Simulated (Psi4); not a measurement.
# MN15/cc-pV(D+d)Z run of BCl3 (boron trichloride)

Aim: the energy change on altering one bond length of BCl3 (boron trichloride) at MN15/cc-pV(D+d)Z, from 2 runs. 

Program for the calculation: Psi4 1.11.

**Experimental background.**

Boron trichloride is a planar, trigonal molecule (D₃h) in which three equal B–Cl σ bonds are supplemented by π donation from chlorine into the otherwise empty boron p orbital.

The bond length from gas electron diffraction is 1.742 Å [6]. An older compiled value, 1.72 ± 0.01 Å [5], is short against the modern distance of about 1.74 Å, and the diffraction value is to be preferred. Being averaged over vibration, the latter exceeds the equilibrium distance by some thousandths of an ångström, which matters at the precision quoted.

The π system and the chlorine lone pairs appear in compiled ultraviolet photoelectron data for the gas. The first ionisation, from the in-plane lone-pair orbital 1a₂′, has an adiabatic energy of 11.64 ± 0.02 eV and a vertical energy of 11.73 ± 0.01 eV [4]. For the band assigned to 1e″, the out-of-plane lone pairs, the corresponding energies are 12.19 ± 0.04 and 12.39 ± 0.02 eV [4]; this assignment is disputed, and another study gives the band to the in-plane orbital 3e′. The π-bonding orbital 1a₂″ follows at 14.22 ± 0.02 eV adiabatic and 14.42 ± 0.01 eV vertical [4]. The vertical energies are the ones to set beside a calculation that keeps the cation at the neutral geometry; the adiabatic ones call for a relaxed cation.

The strength of the bonds is reflected in the enthalpy of formation of the gas from the elements, compiled as −96.5 kcal/mol at 298 K [1, 2]. The value of −403.76 kJ/mol in another reference work [3] is the same figure in other units, so the three entries are best counted as one.

Sources

[1] a printed reference work, on thermochemical data for barium, beryllium, bismuth, boron compounds
[2] a printed reference work, on standard thermodynamic properties of inorganic and organic compounds
[3] a printed reference work, on standard thermodynamic data of inorganic and organic substances
[4] a printed reference work, on ultraviolet photoelectron ionization energies of small molecules
[5] a printed reference work, on bond lengths and angles of inorganic molecules
[6] a printed reference work, on gas-phase structures of small inorganic molecules

The runs below aren't set against these values.

## 1. The system as given

BCl3 has 4 atoms, charge 0, and is taken as a singlet. SMILES: `ClB(Cl)Cl`. The coordinates come from a PBE0-D4/def2-TZVP relaxation.

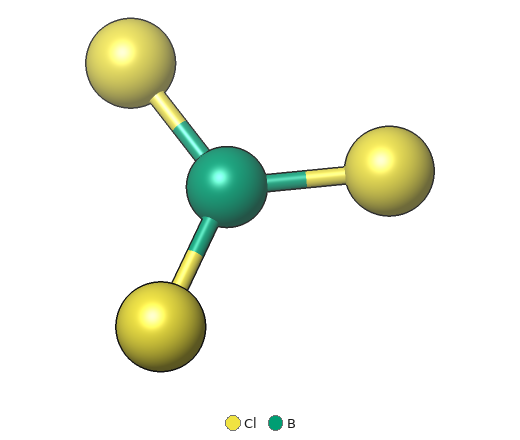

The structure, seen from a chosen angle (chlorine yellow, boron teal).

## 2. The energy at MN15/cc-pV(D+d)Z

input.in reads:

```
memory 1600 MB

molecule {
  0 1
  Cl    -0.257920     0.516440     1.638340
  B      0.000000     0.000000    -0.000010
  Cl     0.942010    -1.423060    -0.324000
  Cl    -0.684100     0.906610    -1.314320
  symmetry c1
}

set {
  basis cc-pV(D+d)Z
  reference rks
  puream true
  scf_type pk
  dft_radial_points 99
  dft_spherical_points 590
}

E = energy('mn15')
```

Launch:

```console
$ psi4 input.in input.out -n 1
```

input.out, cut to the lines that bear on the results:

```text
[...]
  Running in c1 symmetry.
[...]
  Nuclear repulsion =  230.173161754506793
[...]
  Multiplicity = 1
[...]
  Nalpha       = 28
  Nbeta        = 28
[...]
    Number of basis functions: 83
[...]
   @RKS iter   1: -1405.18422703430178    1.99363e-02   3.26091e-03 DIIS/ADIIS
[...]
   @RKS iter   6: -1405.22228998996457   -2.56714e-07   9.26882e-07 DIIS
[...]
    Orbital Energies [Eh]
    ---------------------
    Doubly Occupied:
       1A   -100.398165     2A   -100.398164     3A   -100.398160
       4A     -9.185798     5A     -9.185795     6A     -9.185596
       7A     -7.213082     8A     -7.213080     9A     -7.213076
      10A     -7.205798    11A     -7.205796    12A     -7.205792
      13A     -7.202691    14A     -7.202689    15A     -7.202686
      16A     -6.854969    17A     -0.932526    18A     -0.878319
      19A     -0.878316    20A     -0.566232    21A     -0.496866
      22A     -0.496864    23A     -0.455597    24A     -0.393127
      25A     -0.393123    26A     -0.385468    27A     -0.385467
      28A     -0.358279
[...]
  @RKS Final Energy: -1405.22228998996457
   => Energetics <=
    Nuclear Repulsion Energy =            230.1731617545067934
    One-Electron Energy =               -2398.5214399034971393
    Two-Electron Energy =                 813.5637615769205695
    DFT Exchange-Correlation Energy =     -50.4377734178950377
    Empirical Dispersion Energy =           0.0000000000000000
    VV10 Nonlocal Energy =                  0.0000000000000000
    Total Energy =                      -1405.2222899899645654
[...]
 Multipole Moments:
 ------------------------------------------------------------------------------------
     Multipole            Electronic (a.u.)      Nuclear  (a.u.)        Total (a.u.)
 ------------------------------------------------------------------------------------
 L = 1.  Multiply by 2.5417464519 to convert [e a0] to [Debye]
 Dipole X            :         -0.0000209           -0.0000020           -0.0000229
 Dipole Y            :          0.0000381           -0.0000020            0.0000360
 Dipole Z            :         -0.0000433            0.0000100           -0.0000333
 Magnitude           :                                                    0.0000541
[...]
```

It took 23 s on 1 thread of Intel Xeon Platinum 8124M at 3.00GHz (Skylake/Cascade Lake), shared host; peak memory 0.9 GiB.

## 3. The distorted shape, same level

input.in reads:

```
memory 1.6 GB

molecule system {
  Cl     0.289363    -0.208853     2.689795
  B      0.547283    -0.725293     1.051445
  Cl     1.489293    -2.148353     0.727455
  Cl    -0.684100     0.906610    -1.314320
  symmetry c1
}

set {
  puream               true
  scf_type             pk
  dft_radial_points    99
  dft_spherical_points 590
}

energy_value = energy('mn15/cc-pV(D+d)Z')
```

Launch:

```console
$ psi4 -n 1 input.in input.out
```

input.out, cut to the lines that bear on the results:

```text
[...]
  Running in c1 symmetry.
[...]
  Nuclear repulsion =  188.650444823379360
[...]
  Multiplicity = 1
[...]
  Nalpha       = 28
  Nbeta        = 28
[...]
    Number of basis functions: 83
[...]
   @RKS iter   1: -1404.90527813136919   -2.10482e-01   5.06981e-03 ADIIS/DIIS
[...]
   @RKS iter  11: -1405.06111841227721   -6.55746e-09   3.71259e-07 DIIS
[...]
    Orbital Energies [Eh]
    ---------------------
    Doubly Occupied:
       1A   -100.460758     2A   -100.460757     3A   -100.322994
       4A     -9.246823     5A     -9.246773     6A     -9.103017
       7A     -7.274843     8A     -7.274841     9A     -7.266499
      10A     -7.266499    11A     -7.263962    12A     -7.263961
      13A     -7.135042    14A     -7.120957    15A     -7.120826
      16A     -6.936696    17A     -0.969366    18A     -0.931127
      19A     -0.754965    20A     -0.605784    21A     -0.534428
      22A     -0.484965    23A     -0.482234    24A     -0.434682
      25A     -0.421137    26A     -0.308759    27A     -0.299305
      28A     -0.299200
[...]
  @RKS Final Energy: -1405.06111841227721
   => Energetics <=
    Nuclear Repulsion Energy =            188.6504448233793596
    One-Electron Energy =               -2314.8485066486018695
    Two-Electron Energy =                 771.4604959205901196
    DFT Exchange-Correlation Energy =     -50.3235525076450827
    Empirical Dispersion Energy =           0.0000000000000000
    VV10 Nonlocal Energy =                  0.0000000000000000
    Total Energy =                      -1405.0611184122772102
[...]
 Multipole Moments:
 ------------------------------------------------------------------------------------
     Multipole            Electronic (a.u.)      Nuclear  (a.u.)        Total (a.u.)
 ------------------------------------------------------------------------------------
 L = 1.  Multiply by 2.5417464519 to convert [e a0] to [Debye]
 Dipole X            :          1.0441538           -0.1098683            0.9342855
 Dipole Y            :         -1.3837709            0.1455996           -1.2381713
 Dipole Z            :          2.0060687           -0.2110681            1.7950006
 Magnitude           :                                                    2.3723374
[...]
```

It took 25 s on 1 thread of Intel Xeon Platinum 8124M at 3.00GHz (Skylake/Cascade Lake), shared host; peak memory 0.85 GiB.

## 4. What came out

Level: MN15/cc-pV(D+d)Z.

| quantity | value |
| --- | --- |
| first shape: total energy | -1405.22229 Eh |
| first shape: dipole moment | 0.00 D |
| first shape: HOMO energy | -9.75 eV |
| first shape: LUMO energy | -0.97 eV |
| first shape: HOMO–LUMO gap | 8.78 eV |
| distorted shape: total energy | -1405.06112 Eh |
| distorted shape: dipole moment | 6.03 D |
| distorted shape: HOMO energy | -8.14 eV |
| distorted shape: LUMO energy | -4.05 eV |
| distorted shape: HOMO–LUMO gap | 4.09 eV |
| energy change with the B2–Cl4 bond stretched from 1.737 to 3.127 Å | 4.386 eV |

**Reading.** With the B2–Cl4 bond stretched from 1.737 to 3.127 Å the energy rises by 4.39 eV (101 kcal/mol). The first shape isn't relaxed at this level, so the change isn't measured from a minimum. A restricted reference can't describe the breaking bond well at this length.
